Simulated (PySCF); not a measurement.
# C4H6: the cost of one run

Method: levels as typed in each script, gas phase, geometry from GFN2-xTB; program: PySCF 2.14.0.

## 1. The system as given

10 atoms, charge 0, spin multiplicity 1.

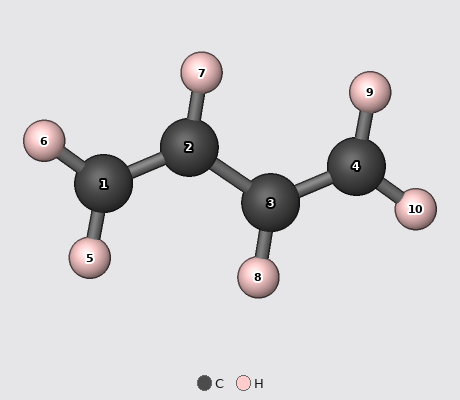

The structure; carbon dark grey, hydrogen pink; atoms are numbered from 1 in the order of the file.

As a file:

```mol
C4H6
  3D, bonds by distance, orders not assigned

 10  9  0  0  0  0  0  0  0  0999 V2000
    1.8282    0.1074    0.0000 C   0  0
    0.6013   -0.4022    0.0000 C   0  0
   -0.6013    0.4022    0.0000 C   0  0
   -1.8282   -0.1074    0.0000 C   0  0
    1.9962    1.1722    0.0000 H   0  0
    2.7066   -0.5150    0.0000 H   0  0
    0.4561   -1.4750    0.0000 H   0  0
   -0.4561    1.4750    0.0000 H   0  0
   -1.9962   -1.1722    0.0000 H   0  0
   -2.7066    0.5150    0.0000 H   0  0
  1  2  8  0
  2  3  8  0
  3  4  8  0
  1  5  8  0
  1  6  8  0
  2  7  8  0
  3  8  8  0
  4  9  8  0
  4 10  8  0
M  END
```

## 2. Density, bond paths and surface potential (PBE/def2-svp)

input.py

```python
import numpy as np
from pyscf import gto, scf, dft
from pyscf.scf import atom_ks, atom_hf
from scipy.linalg import block_diag

def solve(mol, dm0=None, hcore=None):
    mf = (dft.UKS if mol.spin else dft.RKS)(mol, xc='pbe')
    mf.grids.level = 3
    mf = mf.density_fit(auxbasis='def2-universal-jkfit')
    mf.conv_tol, mf.max_cycle = 1e-8, 80
    if hcore is not None:
        mf.get_hcore = lambda *args: hcore
    mf.kernel(dm0)
    if not mf.converged:
        mf = mf.newton().run(mf.mo_coeff, mf.mo_occ, max_cycle=30)
    assert mf.converged, 'SCF not converged'
    return mf

mol = gto.M(atom='''
C      1.82822     0.10737     0.00000
C      0.60134    -0.40223     0.00000
C     -0.60134     0.40223     0.00000
C     -1.82822    -0.10737     0.00000
H      1.99619     1.17224     0.00000
H      2.70657    -0.51496     0.00000
H      0.45611    -1.47505     0.00000
H     -0.45611     1.47505     0.00000
H     -1.99619    -1.17224     0.00000
H     -2.70657     0.51496     0.00000
''', basis='def2-svp', charge=0, spin=0, verbose=4)
mf = solve(mol)
mf.analyze()
# spherically averaged free atoms, for the promolecule
atm = atom_ks.get_atm_nrks(mol, xc='pbe')
pro = block_diag(*[(atm[a[0]][2] * atm[a[0]][3]) @ atm[a[0]][2].T for a in mol._atom])
np.savez('result.npz', e=mf.e_tot, c=mf.mo_coeff, occ=mf.mo_occ, eps=mf.mo_energy, pro=pro, dip=mf.dip_moment(verbose=0), s2=mf.spin_square()[0])
```

On the command line:

```bash
$ OMP_NUM_THREADS=1 python input.py
```

**Question.** How long does this run take on 1 thread of Arm Neoverse V1, shared host, and how much memory does it need?

About 14 s, with a peak of 0.36 GiB.
